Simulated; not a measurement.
**PF3 (SMILES FP(F)F) at 6 levels**

Aim: a comparison of 6 runs (UHF/STO-3G, B3LYP/STO-3G, CAM-B3LYP/STO-3G, UB3LYP/STO-3G, UPBE0/STO-3G, UMP2/STO-3G) of PF3. 

Program for the calculation: unnamed code.

42 further runs of the same task are left out: 7 that didn't finish, 35 set aside as unsound or not needed.

**What is known from experiment.**

These values describe the free PF₃ molecule in the gas phase, a pyramidal symmetric top, and all come from reference works. The rotational constant for the axes perpendicular to the symmetry axis (A = B) is 7819.9 MHz, compiled from rotational spectroscopy [5]. Another compilation gives 0.260847 cm⁻¹ [4], which on conversion agrees to about 0.1 MHz.

All four fundamentals appear in two compilations each. The symmetric stretch ν₁ (A₁) is put at 893.2 cm⁻¹ [2] and 892 cm⁻¹ [3], and the symmetric bend ν₂ (A₁) at 486.5 cm⁻¹ [2] and 487 cm⁻¹ [3]. The degenerate stretch ν₃ (E) is put at 858.4 cm⁻¹ [2] and 860 cm⁻¹ [1], and the degenerate bend ν₄ (E) at 345.6 cm⁻¹ [2] and 344 cm⁻¹ [1]. Within each pair the difference is below 2 cm⁻¹. Because these are observed fundamentals, harmonic wavenumbers calculated for the static molecule should lie higher, by roughly 10 cm⁻¹ for the stretches.

The dipole moment is given as 1.03 D [9] and 1.0 D [7]. For the geometry, one work gives a P–F length of 157 pm and an F–P–F angle of 97.7° [6]. Another gives a length of 1.56 Å, from gas electron diffraction or microwave work [8].

The first ionisation energy is 12.30 eV [13]. This matches the vertical energy usually reported for PF₃; the adiabatic energy is lower. The electron affinity is given as −1 eV [13], the negative sign meaning that the anion lies above the neutral molecule and a free electron.

The enthalpy of formation is less settled. The standard value for the gas is given as −958.4 kJ/mol [10], whereas other compilations have about −919 kJ/mol. A value of −944.8 kJ/mol, derived from the reaction of CaF₂ with PCl₃ [12], is 13.6 kJ/mol less negative than the first. An older value for the ideal gas, formed from the elements at 0 K, is −224.0 ± 0.9 kcal/mol [11]. Any comparison must use the same reference form of phosphorus, since red phosphorus lies below white by roughly 18 kJ/mol per mole of atoms.

Three geometric values are doubtful. A P–F length of 1.54 Å [7] is an old value and is short against the usual 1.57 Å. The accompanying F–P–F angle of 104° [7] is also old and is clearly too wide, the usual angle being about 97.8°. An angle of 96.9°, from gas electron diffraction or microwave work [8], is much closer but still slightly low, and later gas-phase work favours the larger angle.

Sources

[1] a printed reference work, on vibrational frequencies and rotational constants of small molecules
[2] a printed reference work, on vibrational frequencies of pyramidal inorganic molecules and ions
[3] a printed reference work, on rotational constants, vibrational frequencies and rotation barriers of molecules
[4] a printed reference work, on rotational constants and geometries of four-atomic molecules
[5] a printed reference work, on rotational energy levels of symmetric rotor molecules
[6] a printed reference work, on bonding and geometry of period 3 fluorides
[7] a printed reference work, on dipole moments and bond data of small molecules
[8] a printed reference work, on shapes of AB3 molecules and bond angles
[9] a printed reference work, on dielectric and dipole properties of inorganic substances
[10] a printed reference work, on standard thermodynamic properties of inorganic substances
[11] a printed reference work, on enthalpies of formation of small gas molecules
[12] a printed reference work, on thermochemistry and electrode potentials of phosphorus compounds
[13] a printed reference work, on absolute electronegativity and hardness of atoms and ligands

The runs below aren't set against these values.

### 1 The structure to begin with

PF3: 4 atoms, total charge 0, spin state singlet. As SMILES, `FP(F)F`. The F2–P1 distance was set to 1.996 Å, away from the relaxed value.

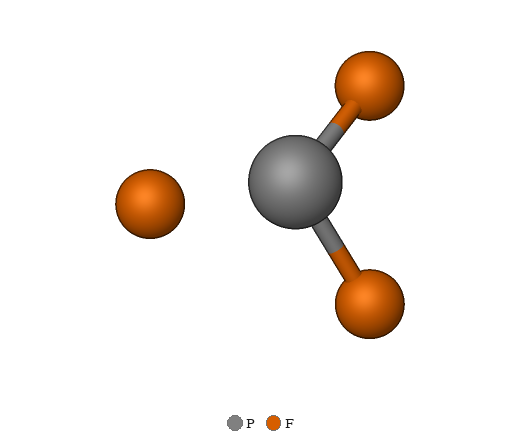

Viewed from a chosen angle; phosphorus grey, fluorine orange.

### 2 The energy at UHF/STO-3G (run 1)

Input file run.yaml:

```yaml
crystal:
  periodic: [false, false, false]
  atoms:
    - symbol: P
      position_ang: [-0.343220, 0.013753, 0.853669]
    - symbol: F
      position_ang: [1.349610, -0.029560, -0.203150]
    - symbol: F
      position_ang: [-0.987080, 1.188913, -0.016811]
    - symbol: F
      position_ang: [-1.035090, -1.147117, 0.000429]
basis:
  gaussian:
    orbitals: STO-3G
hamiltonian:
  xc: hf
accuracy: high
magnetization:
  spin_polarized: true
  initial_magnetization: 0
total_charge: 0
```

The run is started by

```console
$ dft run run.yaml --threads 1 --pin off --max-ram 2610MiB --events-out events.jsonl --progress --plain --runs-dir runs
```

Log:

```text
Warning: RAYON_NUM_THREADS=1 ignored (pool sized by the plan → 1); use --threads N
Functional definition: HF
  name "HF"
  exchange = exact_x
  correlation = 0
456 factors; integrals over basis functions are off by at most 4.0e-8 eV
mean field evaluation 1: about -17163.0717 eV, gradient 2.2e1 eV
mean field evaluation 2: about -17163.1729 eV, gradient 2.2e1 eV
mean field evaluation 4: about -17169.2555 eV, gradient 1.6e0 eV
mean field evaluation 8: about -17169.3025 eV, gradient 1.2e-4 eV
mean field evaluation 16: about -17169.6601 eV, gradient 1.5e-8 eV
mean field evaluation 32: about -17167.1337 eV, gradient 9.5e-1 eV
mean field -17169.66010697 eV, -630.9733709176 hartree, gradient 1.5e-8 eV, S^2 0.458365; 1 other end points of the search recorded, 0 dependent functions left out
reference -17169.66010697 eV, -630.9733709176 hartree; 21, 21 occupied and 3, 3 virtual orbitals, 456 factors
Total energy: -17169.66010697 eV, -630.9733709176 hartree
```

Run time: 0.16 s. Hardware: 1 thread of AMD EPYC 9R45 (Zen 5), shared host.

### 3 The energy at B3LYP/STO-3G (run 2)

Input file molecule.yaml:

```yaml
crystal:
  periodic: [false, false, false]
  atoms:
    - {symbol: P, position_ang: [-0.343220, 0.013753, 0.853669]}
    - {symbol: F, position_ang: [1.349610, -0.029560, -0.203150]}
    - {symbol: F, position_ang: [-0.987080, 1.188913, -0.016811]}
    - {symbol: F, position_ang: [-1.035090, -1.147117, 0.000429]}
basis:
  gaussian: {orbitals: STO-3G}
hamiltonian: {xc: {name: B3LYP}}
accuracy: high
```

The run is started by

```console
$ dft run molecule.yaml --threads 1 --pin off --max-ram 2610MiB --events-out events.jsonl --progress --plain --runs-dir runs
```

Log:

```text
Warning: RAYON_NUM_THREADS=1 ignored (pool sized by the plan → 1); use --threads N
Functional definition: B3LYP
  name "B3LYP"
  parameter a0 = 0.2
  parameter ax = 0.72
  parameter ac = 0.81
  exchange = (1 - a0 - ax)*slater_x + ax*b88_x + a0*exact_x
  correlation = (1 - ac)*vwn_rpa_c + ac*lyp_c
456 factors; integrals over basis functions are off by at most 4.0e-8 eV
mean field evaluation 1: about -17208.8709 eV, gradient 3.1e1 eV
mean field evaluation 2: about -17147.9779 eV, gradient 1.6e2 eV
mean field evaluation 4: about -17213.4911 eV, gradient 8.6e0 eV
mean field evaluation 8: about -17213.8183 eV, gradient 1.5e-1 eV
mean field evaluation 16: about -17213.8184 eV, gradient 2.3e-7 eV
mean field -17213.81841138 eV, -632.5961586730 hartree, gradient 1.2e-8 eV, S^2 0.000000; 0 other end points of the search recorded, 0 dependent functions left out
reference -17213.81842925 eV, -632.5961593297 hartree; 21, 21 occupied and 3, 3 virtual orbitals, 456 factors
Total energy: -17213.81842925 eV, -632.5961593297 hartree
```

Run time: 0.48 s. Hardware: 1 thread of AMD EPYC 9R45 (Zen 5), shared host.

Runs 3 to 4 aren't shown in full; the table further down has their settings and results.

### 4 A single-point energy at UPBE0/STO-3G (run 5)

Input file in.yaml:

```yaml
crystal:
  periodic: [false, false, false]
  atoms:
    - symbol: P
      position_ang: [-0.343220, 0.013753, 0.853669]
    - symbol: F
      position_ang: [1.349610, -0.029560, -0.203150]
    - symbol: F
      position_ang: [-0.987080, 1.188913, -0.016811]
    - symbol: F
      position_ang: [-1.035090, -1.147117, 0.000429]
basis:
  gaussian:
    orbitals: STO-3G
total_charge: 0
magnetization:
  spin_polarized: true
  initial_magnetization: 0
hamiltonian:
  xc: {name: PBE0}
accuracy: high
```

The run is started by

```console
$ dft run in.yaml --threads 1 --pin off --max-ram 2610MiB --events-out events.jsonl --progress --plain --runs-dir runs
```

Log:

```text
Warning: RAYON_NUM_THREADS=1 ignored (pool sized by the plan → 1); use --threads N
Functional definition: PBE0
  name "PBE0"
  parameter a = 0.25
  parameter kappa = 0.804
  parameter beta = 0.06672455060314922
  exchange = (1 - a)*pbe_x(kappa = kappa, mu = beta*pi^2/3) + a*exact_x
  correlation = pbe_c(beta = beta)
456 factors; integrals over basis functions are off by at most 4.0e-8 eV
mean field evaluation 1: about -17199.7121 eV, gradient 2.2e1 eV
mean field evaluation 2: about -17161.8073 eV, gradient 9.0e1 eV
mean field evaluation 4: about -17204.3604 eV, gradient 5.6e0 eV
mean field evaluation 8: about -17204.6516 eV, gradient 1.8e-2 eV
mean field evaluation 16: about -17204.6516 eV, gradient 4.5e-7 eV
mean field -17204.65159974 eV, -632.2592845586 hartree, gradient 1.7e-8 eV, S^2 0.000000; 0 other end points of the search recorded, 0 dependent functions left out
reference -17204.65160047 eV, -632.2592845855 hartree; 21, 21 occupied and 3, 3 virtual orbitals, 456 factors
Total energy: -17204.65160047 eV, -632.2592845855 hartree
```

It took 0.76 s on 1 thread of AMD EPYC 9R45 (Zen 5), shared host; peak memory 0.16 GiB.

### 5 The energy at UMP2/STO-3G (run 6)

Changes to in.yaml since step 4:

```diff
@@ -12,10 +12,5 @@
 basis:
-  gaussian:
-    orbitals: STO-3G
-total_charge: 0
-magnetization:
-  spin_polarized: true
-  initial_magnetization: 0
-hamiltonian:
-  xc: {name: PBE0}
+  gaussian: {orbitals: STO-3G}
+magnetization: {spin_polarized: true, initial_magnetization: 0}
+correlation: {method: mp2, frozen_orbitals: {F: 1, P: 5}}
 accuracy: high
```

The run is started by

```console
$ dft run in.yaml --threads 1 --pin off --max-ram 2610MiB --events-out events.jsonl --progress --plain --runs-dir runs
```

Log, shortened:

```text
Warning: RAYON_NUM_THREADS=1 ignored (pool sized by the plan → 1); use --threads N
Functional definition: HF
  name "HF"
[...]
456 factors; integrals over basis functions are off by at most 4.0e-8 eV
[...]
mean field -17169.66010697 eV, -630.9733709176 hartree, gradient 1.5e-8 eV, S^2 0.458365; 5 other end points of the search recorded, 0 dependent functions left out
8 core orbitals not correlated: weight in the atoms' cores, before any rotation towards them, 1.000 or more for the frozen orbitals, at most 0.000 for the correlated occupied ones
reference -17169.66010697 eV, -630.9733709176 hartree; 13, 13 occupied and 3, 3 virtual orbitals, 456 factors
second order -1.89828928 eV of doubles, -0.00000000 eV of singles
Total energy: -17171.55839625 eV, -631.0431317620 hartree
```

Run time: 0.22 s. Hardware: 1 thread of AMD EPYC 9R45 (Zen 5), shared host.

### 6 All runs side by side

```tsv
run	level	frozen core orbitals	energy (Eh)	wall time
1	UHF/STO-3G	–	-630.973371	0.16 s
2	B3LYP/STO-3G	–	-632.596159	0.48 s
3	CAM-B3LYP/STO-3G	–	-632.485923	0.52 s
4	UB3LYP/STO-3G	–	-632.596159	0.78 s
5	UPBE0/STO-3G	–	-632.259285	0.76 s
6	UMP2/STO-3G	8	-631.043132	0.22 s
```

### 7 Outcome

| quantity | value |
| --- | --- |
| run 6: total energy | -631.04313 Eh |
| run 6: correlation energy (8 core orbitals frozen) | -69.8 mEh |
| run 6: ⟨S²⟩ of the reference determinant | 0.458 |

In words: Totals of different functionals can't be ranked against each other. In runs 1, 2, 3, 4, 5, 6 the basis is minimal, so the values are rough. Spin contamination of the reference: run 1 ⟨S²⟩ = 0.46, run 6 ⟨S²⟩ = 0.46. All runs together took 2.9 s, the longest 0.78 s.
